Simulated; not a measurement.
# SiF2 (SMILES F[Si]F): MP2/STO-3G

Aim: the energy change on altering one bond length of SiF2 at MP2/STO-3G, from 2 runs. 

Program for the calculation: unnamed code.

36 further runs of the same task are left out: 4 that didn't finish, 32 set aside as unsound or not needed.

**Experimental background.**

The species is the free difluorosilylene molecule, with a singlet ground state, X ¹A₁. All values are taken from reference works.

Geometry offers the most direct comparison. Microwave spectroscopy gives an equilibrium Si–F distance of 1.590 Å and an equilibrium F–Si–F angle of 100.8° [5], which correspond to the minimum of a calculated potential surface. The effective r₀ angle is 101.0° [4]. The rotational constants A₀ = 1.021, B₀ = 0.294 and C₀ = 0.228 cm⁻¹ [4] belong to the ground vibrational level, so constants computed from a static geometry differ from them by vibrational averaging.

For the gas, the symmetric stretch is given as 853 cm⁻¹ and the bend as 344 cm⁻¹ [3]. A second compilation puts the bend at 345 cm⁻¹, listed with matrix data but possibly from gas-phase work, and the symmetric and antisymmetric stretches of the matrix-isolated molecule at 851.5 and 864.6 cm⁻¹ [2]. These are observed fundamentals. Harmonic frequencies should lie above them, by roughly 10 cm⁻¹ for the stretches and less for the bend. The matrix values also contain a shift due to the host, which a calculation on the free molecule leaves out.

The electric dipole moment of the singlet is 1.23 ± 0.02 D [1].

Two excited states have r₀ structures from electronic spectroscopy. The triplet ³B₁ has a bond length of 1.586 Å and an angle of 113.1°, and the singlet ¹B₁ has 1.601 Å and 115.9° [3]. The origin T₀₀ of the triplet lies 26319.478 cm⁻¹ above the ground state [3]. It connects the lowest vibrational levels of the two states, so its counterpart is the adiabatic energy difference corrected for the change in zero-point energy, not the vertical excitation energy. The singlet A ¹B₁ is excited from the ground state at 225 nm in laser-induced fluorescence on fluorine-containing plasmas [6]. That wavelength marks a vibronic transition and is likewise no measure of the vertical energy.

The enthalpy of formation is much less settled. The values for the gas are −638 ± 6 kJ/mol at 298 K [9], −619 ± 17 kJ/mol from tensimetric work [7], −587.85 kJ/mol [8] and −582 kJ/mol from transpiration measurements [7]. The first two agree within their uncertainties. The last two are older values and carry less weight. With 56 kJ/mol between the extremes, the set can expose a gross error in a computed enthalpy but cannot rank good methods.

The first ionisation energy of 11.29 ± 0.1 eV, from retarding-potential-difference electron impact [10], is an old threshold. Later values are lower, near 10.8 eV, and it is a poor target for calculation.

Sources

[1] a printed reference work, on gas-phase electric dipole moments of inorganic molecules
[2] a printed reference work, on vibrational frequencies of triatomic metal halides
[3] a printed reference work, on spectroscopy of triatomic heavy carbene analogs
[4] a printed reference work, on rotational constants and geometry of small molecules
[5] a printed reference work, on gas-phase molecular structures of inorganic molecules
[6] a printed reference work, on laser-induced fluorescence detection of plasma species
[7] a printed reference work, on structures and heats of formation of silylenes
[8] a printed reference work, on thermochemical and exergy tables of inorganic chemicals
[9] a printed reference work, on enthalpies of formation of free radicals
[10] a printed reference work, on ionization and appearance potentials of silicon compounds

The runs below aren't set against these values.

## 1. The structure to begin with

SiF2 has 3 atoms, charge 0, and is taken as a singlet. SMILES: `F[Si]F`. Geometry: relaxed at GFN2-xTB.

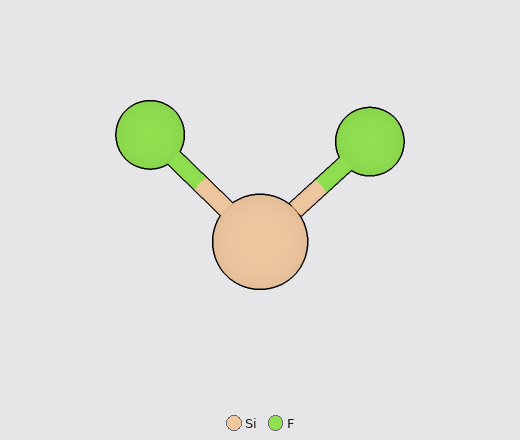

The structure, seen from a chosen angle (silicon light orange, fluorine green).

## 2. The energy at MP2/STO-3G

in.yaml

```yaml
crystal:
  periodic: [false, false, false]
  atoms:
    - {symbol: Si, position_ang: [0.004220, -0.007680, -0.744810]}
    - {symbol: F, position_ang: [1.165930, -0.017340, 0.380560]}
    - {symbol: F, position_ang: [-1.170150, 0.025020, 0.364240]}
basis:
  gaussian: {orbitals: STO-3G}
correlation: {method: mp2, frozen_orbitals: {F: 1, Si: 5}}
accuracy: high
```

Launch:

```
$ dft run in.yaml --threads 1 --pin off --max-ram 2610MiB --events-out events.jsonl --progress --plain --runs-dir runs
```

Output:

```text
Warning: RAYON_NUM_THREADS=1 ignored (pool sized by the plan → 1); use --threads N
Functional definition: HF
  name "HF"
  exchange = exact_x
  correlation = 0
336 factors; integrals over basis functions are off by at most 3.3e-8 eV
mean field evaluation 1: about -13104.8093 eV, gradient 2.2e1 eV
mean field evaluation 2: about -13104.8661 eV, gradient 2.2e1 eV
mean field evaluation 4: about -13107.3621 eV, gradient 1.0e0 eV
mean field evaluation 8: about -13107.3700 eV, gradient 2.8e-2 eV
mean field -13107.36999658 eV, -481.6869628797 hartree, gradient 7.2e-8 eV, S^2 0.000000; 0 other end points of the search recorded, 0 dependent functions left out
7 core orbitals not correlated: weight in the atoms' cores, before any rotation towards them, 1.000 or more for the frozen orbitals, at most 0.000 for the correlated occupied ones
reference -13107.36999658 eV, -481.6869628797 hartree; 9, 9 occupied and 3, 3 virtual orbitals, 336 factors
second order -1.90785647 eV of doubles, -0.00000000 eV of singles
Total energy: -13109.27785305 eV, -481.7570753118 hartree
```

Run time: 0.14 s. Hardware: 1 thread of Arm Neoverse V1, shared host.

## 3. The distorted shape

in.yaml

```yaml
crystal:
  periodic: [false, false, false]
  atoms:
    - {symbol: Si, position_ang: [-0.286205, -0.005265, -1.026150]}
    - {symbol: F, position_ang: [1.165930, -0.017340, 0.380560]}
    - {symbol: F, position_ang: [-1.460575, 0.027435, 0.082900]}
basis:
  gaussian: {orbitals: STO-3G}
correlation: {method: mp2, frozen_orbitals: {F: 1, Si: 5}}
accuracy: high
total_charge: 0
```

Launch:

```
$ dft run in.yaml --threads 1 --pin off --max-ram 2610MiB --events-out events.jsonl --progress --plain --runs-dir runs
```

Output:

```text
Warning: RAYON_NUM_THREADS=1 ignored (pool sized by the plan → 1); use --threads N
Functional definition: HF
  name "HF"
  exchange = exact_x
  correlation = 0
333 factors; integrals over basis functions are off by at most 8.3e-9 eV
mean field evaluation 1: about -13100.5812 eV, gradient 2.6e1 eV
mean field evaluation 2: about -13100.6401 eV, gradient 2.6e1 eV
mean field evaluation 4: about -13105.2096 eV, gradient 2.6e0 eV
mean field evaluation 8: about -13105.2944 eV, gradient 7.6e-2 eV
mean field -13105.29444396 eV, -481.6106877279 hartree, gradient 1.8e-8 eV, S^2 0.000000; 0 other end points of the search recorded, 0 dependent functions left out; unrestricted orbitals would lower it
mean field evaluation 16: about -13105.1376 eV, gradient 2.5e0 eV
7 core orbitals not correlated: weight in the atoms' cores, before any rotation towards them, 1.000 or more for the frozen orbitals, at most 0.000 for the correlated occupied ones
reference -13105.29444396 eV, -481.6106877279 hartree; 9, 9 occupied and 3, 3 virtual orbitals, 333 factors
second order -2.21633048 eV of doubles, -0.00000000 eV of singles
Total energy: -13107.51077444 eV, -481.6921363708 hartree
```

Run time: 0.12 s. Hardware: 1 thread of Arm Neoverse V1, shared host.

## 4. Summary of results

At MP2/STO-3G, 7 core orbitals frozen:

| quantity | value |
| --- | --- |
| first shape: total energy | -481.75708 Eh |
| first shape: correlation energy (7 core orbitals frozen) | -70.1 mEh |
| distorted shape: total energy | -481.69214 Eh |
| distorted shape: correlation energy (7 core orbitals frozen) | -81.4 mEh |
| energy change with the Si1–F2 bond stretched from 1.617 to 2.022 Å | 1.767 eV |

What this shows: With the Si1–F2 bond stretched from 1.617 to 2.022 Å the energy rises by 1.77 eV (170 kJ/mol). The first shape isn't relaxed at this level, so the change isn't measured from a minimum. The minimal basis adds a large error of its own. The restricted solution (distorted shape) is unstable to spin breaking: an unrestricted one lies lower.
